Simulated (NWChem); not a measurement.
# SiF2 (SMILES F[Si]F): levels of theory compared

Wanted: a comparison of 6 runs (HF/STO-3G, HF/def2-SVP, HF/def2-TZVP, SVWN5/3-21G, B3LYP/6-31G*, BLYP/def2-TZVP) of SiF2. 

Program for the calculation: NWChem 7.3.0.

1 further run of the same task is left out (set aside as unsound or not needed).

**Experimental background.**

The species is the free difluorosilylene molecule, with a singlet ground state, X ¹A₁. All values are taken from reference works.

Geometry offers the most direct comparison. Microwave spectroscopy gives an equilibrium Si–F distance of 1.590 Å and an equilibrium F–Si–F angle of 100.8° [5], which correspond to the minimum of a calculated potential surface. The effective r₀ angle is 101.0° [4]. The rotational constants A₀ = 1.021, B₀ = 0.294 and C₀ = 0.228 cm⁻¹ [4] belong to the ground vibrational level, so constants computed from a static geometry differ from them by vibrational averaging.

For the gas, the symmetric stretch is given as 853 cm⁻¹ and the bend as 344 cm⁻¹ [3]. A second compilation puts the bend at 345 cm⁻¹, listed with matrix data but possibly from gas-phase work, and the symmetric and antisymmetric stretches of the matrix-isolated molecule at 851.5 and 864.6 cm⁻¹ [2]. These are observed fundamentals. Harmonic frequencies should lie above them, by roughly 10 cm⁻¹ for the stretches and less for the bend. The matrix values also contain a shift due to the host, which a calculation on the free molecule leaves out.

The electric dipole moment of the singlet is 1.23 ± 0.02 D [1].

Two excited states have r₀ structures from electronic spectroscopy. The triplet ³B₁ has a bond length of 1.586 Å and an angle of 113.1°, and the singlet ¹B₁ has 1.601 Å and 115.9° [3]. The origin T₀₀ of the triplet lies 26319.478 cm⁻¹ above the ground state [3]. It connects the lowest vibrational levels of the two states, so its counterpart is the adiabatic energy difference corrected for the change in zero-point energy, not the vertical excitation energy. The singlet A ¹B₁ is excited from the ground state at 225 nm in laser-induced fluorescence on fluorine-containing plasmas [6]. That wavelength marks a vibronic transition and is likewise no measure of the vertical energy.

The enthalpy of formation is much less settled. The values for the gas are −638 ± 6 kJ/mol at 298 K [9], −619 ± 17 kJ/mol from tensimetric work [7], −587.85 kJ/mol [8] and −582 kJ/mol from transpiration measurements [7]. The first two agree within their uncertainties. The last two are older values and carry less weight. With 56 kJ/mol between the extremes, the set can expose a gross error in a computed enthalpy but cannot rank good methods.

The first ionisation energy of 11.29 ± 0.1 eV, from retarding-potential-difference electron impact [10], is an old threshold. Later values are lower, near 10.8 eV, and it is a poor target for calculation.

Sources

[1] a printed reference work, on gas-phase electric dipole moments of inorganic molecules
[2] a printed reference work, on vibrational frequencies of triatomic metal halides
[3] a printed reference work, on spectroscopy of triatomic heavy carbene analogs
[4] a printed reference work, on rotational constants and geometry of small molecules
[5] a printed reference work, on gas-phase molecular structures of inorganic molecules
[6] a printed reference work, on laser-induced fluorescence detection of plasma species
[7] a printed reference work, on structures and heats of formation of silylenes
[8] a printed reference work, on thermochemical and exergy tables of inorganic chemicals
[9] a printed reference work, on enthalpies of formation of free radicals
[10] a printed reference work, on ionization and appearance potentials of silicon compounds

The runs below aren't set against these values.

### 1 The system as given

The species is SiF2 (3 atoms), meant as a singlet with charge 0. SMILES: `F[Si]F`. The shape is that of a PBE0-D4/def2-TZVP optimisation.

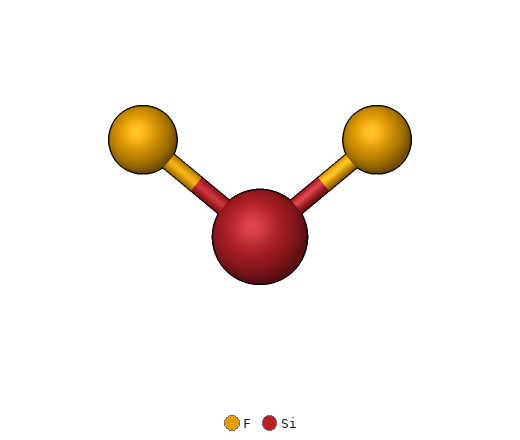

The structure, seen from a chosen angle (fluorine amber, silicon red).

### 2 Energy and gradient at HF/STO-3G (run 1)

Contents of f2si.nw:

```
start f2si
title "F2Si hf"
memory 2200 mb

geometry units angstroms noautosym nocenter noautoz
F      0.166300     1.246800     0.229400
Si    -0.594900    -0.046400    -0.330100
F      0.428600    -1.200400     0.100700
end

basis spherical bse
* library STO-3G
end

scf
thresh 1e-08
maxiter 80
end

task scf gradient
```

On the command line:

```console
$ nwchem f2si.nw > f2si.out
```

Standard output:

```text
[...]
  functions       =    19
[...]
  wavefunction    = RHF
[...]
         Total SCF energy =   -481.683895600812
      One-electron energy =   -877.956531892492
      Two-electron energy =    295.614215395520
 Nuclear repulsion energy =    100.658420896160
        Time for solution =      0.3s
[...]
                         RHF ENERGY GRADIENTS
    atom               coordinates                        gradient
                 x          y          z           x          y          z
   1 F       0.314261   2.356110   0.433503   -0.011006   0.012035  -0.004674
   2 Si     -1.124198  -0.087683  -0.623799    0.019266   0.001507   0.010691
   3 F       0.809937  -2.268427   0.190295   -0.008261  -0.013542  -0.006017
[...]
```

It took 1.1 s on 1 thread of Intel Xeon Platinum 8488C (Sapphire Rapids), shared host; peak memory 0.096 GiB.

### 3 Energy and gradient at HF/def2-SVP (run 2)

Contents of f2si.xyz:

```xyz
3
F2Si
F      0.166300     1.246800     0.229400
Si    -0.594900    -0.046400    -0.330100
F      0.428600    -1.200400     0.100700
```

Contents of run.py:

```python
from ase.io import read
from ase.calculators.nwchem import NWChem

molecule = read('f2si.xyz')

calc = NWChem(
    label='f2si',
    theory='scf',
    memory='2200 mb',
    basis='def2-SVP',
    basispar='spherical bse',
    scf={'nopen': '0', 'rhf': None, 'thresh': '1e-08', 'maxiter': '80'},
)
molecule.calc = calc

forces = molecule.get_forces()
print("Total energy (eV):", round(molecule.get_potential_energy(), 6))
print("forces (eV/A):")
for s, f in zip(molecule.symbols, forces):
    print(f"{s:2s} {f[0]:10.5f} {f[1]:10.5f} {f[2]:10.5f}")
print("dipole (e A):", molecule.get_dipole_moment().round(4))
```

On the command line:

```console
$ export ASE_NWCHEM_COMMAND="nwchem PREFIX.nwi > PREFIX.nwo"
$ python run.py
```

Standard output:

```text
Total energy (eV): -13269.305757
forces (eV/A):
F     0.22729    0.15555    0.14146
Si   -0.48373   -0.03795   -0.26842
F     0.25644   -0.11765    0.12701
dipole (e A): [-0.2368 -0.0185 -0.1314]
```

The calculator wrote f2si.nwi:

```
title "f2si"

permanent_dir f2si

scratch_dir f2si

start f2si

geometry units angstrom nocenter noautosym noautoz
  F  1.6630000000000000e-01 1.2467999999999999e+00 2.2939999999999999e-01
  Si -5.9489999999999998e-01 -4.6399999999999997e-02 -3.3010000000000000e-01
  F  4.2859999999999998e-01 -1.2003999999999999e+00 1.0070000000000000e-01
end

memory 2200 mb

basis spherical bse noprint
   * library def2-SVP
end

scf
  nopen 0
  rhf
  thresh 1e-08
  maxiter 80
end

task scf gradient
```

f2si.nwo:

```text
Northwest Computational Chemistry Package (NWChem) 7.3.0
             --------------------------------------------------------

           Job information
           ---------------

    nwchem branch   = 7.3.0
    use scalapack   = T
    input           = f2si.nwi
    prefix          = f2si.
    data base       = f2si/f2si.db
    status          = startup
    nproc           =        1

           Memory information
           ------------------

    heap     =     72089594 doubles =      550.0 Mbytes
    stack    =     72089599 doubles =      550.0 Mbytes
    global   =    144179200 doubles =     1100.0 Mbytes (distinct from heap & stack)
    total    =    288358393 doubles =     2200.0 Mbytes
    verify   = yes
    hardfail = no

[... 114 lines left out ...]
 Convergence threshold     :          1.000E-08
[... 12 lines left out ...]
       Final RHF  results
[... 3 lines left out ...]
      One-electron energy =   -879.818198227222
[... 1 line left out ...]
 Nuclear repulsion energy =    100.658420896160
[... 34 lines left out ...]
                       ROHF Final Molecular Orbital Analysis
[... 195 lines left out ...]
                                       f2si

  wavefunction    =   RHF

                         RHF ENERGY GRADIENTS

    atom               coordinates                        gradient
                 x          y          z           x          y          z
   1 F       0.314261   2.356110   0.433503   -0.004420  -0.003025  -0.002751
   2 Si     -1.124198  -0.087683  -0.623799    0.009407   0.000738   0.005220
   3 F       0.809937  -2.268427   0.190295   -0.004987   0.002288  -0.002470

                 ----------------------------------------
                 |  Time  |  1-e(secs)   |  2-e(secs)   |
                 ----------------------------------------
                 |  CPU   |       0.00   |       0.31   |
                 ----------------------------------------
                 |  WALL  |       0.00   |       0.31   |
                 ----------------------------------------

 Task  times  cpu:        1.9s     wall:        1.9s
 Total times  cpu:        1.9s     wall:        1.9s
```

Wall time 3.6 s (1 thread of Intel Xeon Platinum 8488C (Sapphire Rapids), shared host); peak memory 0.1 GiB.

Runs 3 to 5 aren't shown in full; the table further down has their settings and results.

### 4 Energy and gradient at BLYP/def2-TZVP (run 6)

Contents of run.py:

```python
from ase import Atoms
from ase.calculators.nwchem import NWChem

system = Atoms(['F', 'Si', 'F'], positions=[
    [0.166300, 1.246800, 0.229400],
    [-0.594900, -0.046400, -0.330100],
    [0.428600, -1.200400, 0.100700],
])

calc = NWChem(
    label='test',
    theory='dft',
    memory='2200 mb',
    basis='def2-TZVP',
    basispar='spherical bse',
    dft={'xc': 'becke88 lyp', 'mult': '1', 'grid': 'fine', 'convergence': 'energy 1e-08', 'iterations': '100', 'mulliken': None},
)
system.calc = calc

forces = system.get_forces()
print(f"energy = {system.get_potential_energy():.6f} eV")
print("forces (eV/A):")
for s, f in zip(system.symbols, forces):
    print(f"{s:2s} {f[0]:10.5f} {f[1]:10.5f} {f[2]:10.5f}")
print("dipole (e A):", system.get_dipole_moment().round(4))
```

On the command line:

```console
$ export ASE_NWCHEM_COMMAND="nwchem PREFIX.nwi > PREFIX.nwo"
$ python run.py
```

Standard output:

```text
energy = -13316.491667 eV
forces (eV/A):
F     0.36155    0.75503    0.28138
Si   -0.87747   -0.06860   -0.48692
F     0.51592   -0.68643    0.20553
dipole (e A): [-0.1953 -0.0152 -0.1084]
```

The calculator wrote test.nwi:

```
title "test"

permanent_dir test

scratch_dir test

start test

geometry units angstrom nocenter noautosym noautoz
  F  1.6630000000000000e-01 1.2467999999999999e+00 2.2939999999999999e-01
  Si -5.9489999999999998e-01 -4.6399999999999997e-02 -3.3010000000000000e-01
  F  4.2859999999999998e-01 -1.2003999999999999e+00 1.0070000000000000e-01
end

memory 2200 mb

basis spherical bse noprint
   * library def2-TZVP
end

dft
  xc becke88 lyp
  mult 1
  grid fine
  convergence energy 1e-08
  iterations 100
  mulliken
end

task dft gradient
```

test.nwo:

```text
Northwest Computational Chemistry Package (NWChem) 7.3.0
             --------------------------------------------------------

           Job information
           ---------------

    nwchem branch   = 7.3.0
    use scalapack   = T
    input           = test.nwi
    prefix          = test.
    data base       = test/test.db
    status          = startup
    nproc           =        1

           Memory information
           ------------------

    heap     =     72089596 doubles =      550.0 Mbytes
    stack    =     72089601 doubles =      550.0 Mbytes
    global   =    144179200 doubles =     1100.0 Mbytes (distinct from heap & stack)
    total    =    288358397 doubles =     2200.0 Mbytes
    verify   = yes
    hardfail = no

[... 85 lines left out ...]
  convergence criterion.
[... 35 lines left out ...]
          Spatial weights used:  Erf1
[... 72 lines left out ...]
         Total DFT energy =     -489.372046502302
[... 3 lines left out ...]
 Nuclear repulsion energy =      100.658420896160
[... 767 lines left out ...]
          Convergence on gradient requested:  5.00D-04
[... 22 lines left out ...]
          total energy or number of iterations.
[... 21 lines left out ...]
                                       test

  charge          =   0.00
  wavefunction    = closed shell

                         DFT ENERGY GRADIENTS

    atom               coordinates                        gradient
                 x          y          z           x          y          z
   1 F       0.314261   2.356110   0.433503   -0.007031  -0.014683  -0.005472
   2 Si     -1.124198  -0.087683  -0.623799    0.017064   0.001334   0.009469
   3 F       0.809937  -2.268427   0.190295   -0.010033   0.013349  -0.003997

                 ----------------------------------------
                 |  Time  |  1-e(secs)   |  2-e(secs)   |
                 ----------------------------------------
                 |  CPU   |       0.01   |       4.22   |
                 ----------------------------------------
                 |  WALL  |       0.01   |       4.22   |
                 ----------------------------------------

 Task  times  cpu:       18.6s     wall:       18.6s
 Total times  cpu:       18.6s     wall:       18.6s
```

Wall time 20 s (1 thread of Intel Xeon Platinum 8488C (Sapphire Rapids), shared host); peak memory 0.12 GiB.

### 5 All runs side by side

```
run                               level  iteration cap  module  energy (Eh)  dipole moment (D)  HOMO energy (eV)  LUMO energy (eV)  wall time
  1                           HF/STO-3G             80     scf  -481.683896               0.89             -6.85              6.81      1.1 s
  2                         HF/def2-SVP             80     scf  -487.637996               1.30            -11.02              1.22      3.6 s
  3                        HF/def2-TZVP             80     scf  -488.010935               1.21            -11.02              0.96       26 s
  4                         SVWN5/3-21G            100     dft  -484.217230                  –                 –                 –      2.3 s
  5  B3LYP/6-31G* (Cartesian functions)            100     dft  -489.258265               0.91             -7.87             -2.05      7.5 s
  6                      BLYP/def2-TZVP            100     dft  -489.372047               1.08             -6.98             -2.83       20 s
```

### 6 What came out

```
                       quantity          value
            run 6: total energy  -489.37205 Eh
           run 6: dipole moment         1.08 D
             run 6: HOMO energy       -6.98 eV
             run 6: LUMO energy       -2.83 eV
           run 6: HOMO–LUMO gap        4.14 eV
run 6: largest force on an atom     1.006 eV/Å
```

**Reading.** Over runs 1, 2, 3, 5, 6 the dipole moment (its size) runs from 0.89 D (HF/STO-3G) to 1.30 D (HF/def2-SVP). Over runs 1, 2, 3, 5, 6 the HOMO–LUMO gap runs from 4.14 eV (BLYP/def2-TZVP) to 13.65 eV (HF/STO-3G). The two ends differ in method and basis. Totals of different functionals can't be ranked against each other. In run 1 the basis is minimal, so the values are rough. All runs together took 61 s, the longest 26 s.
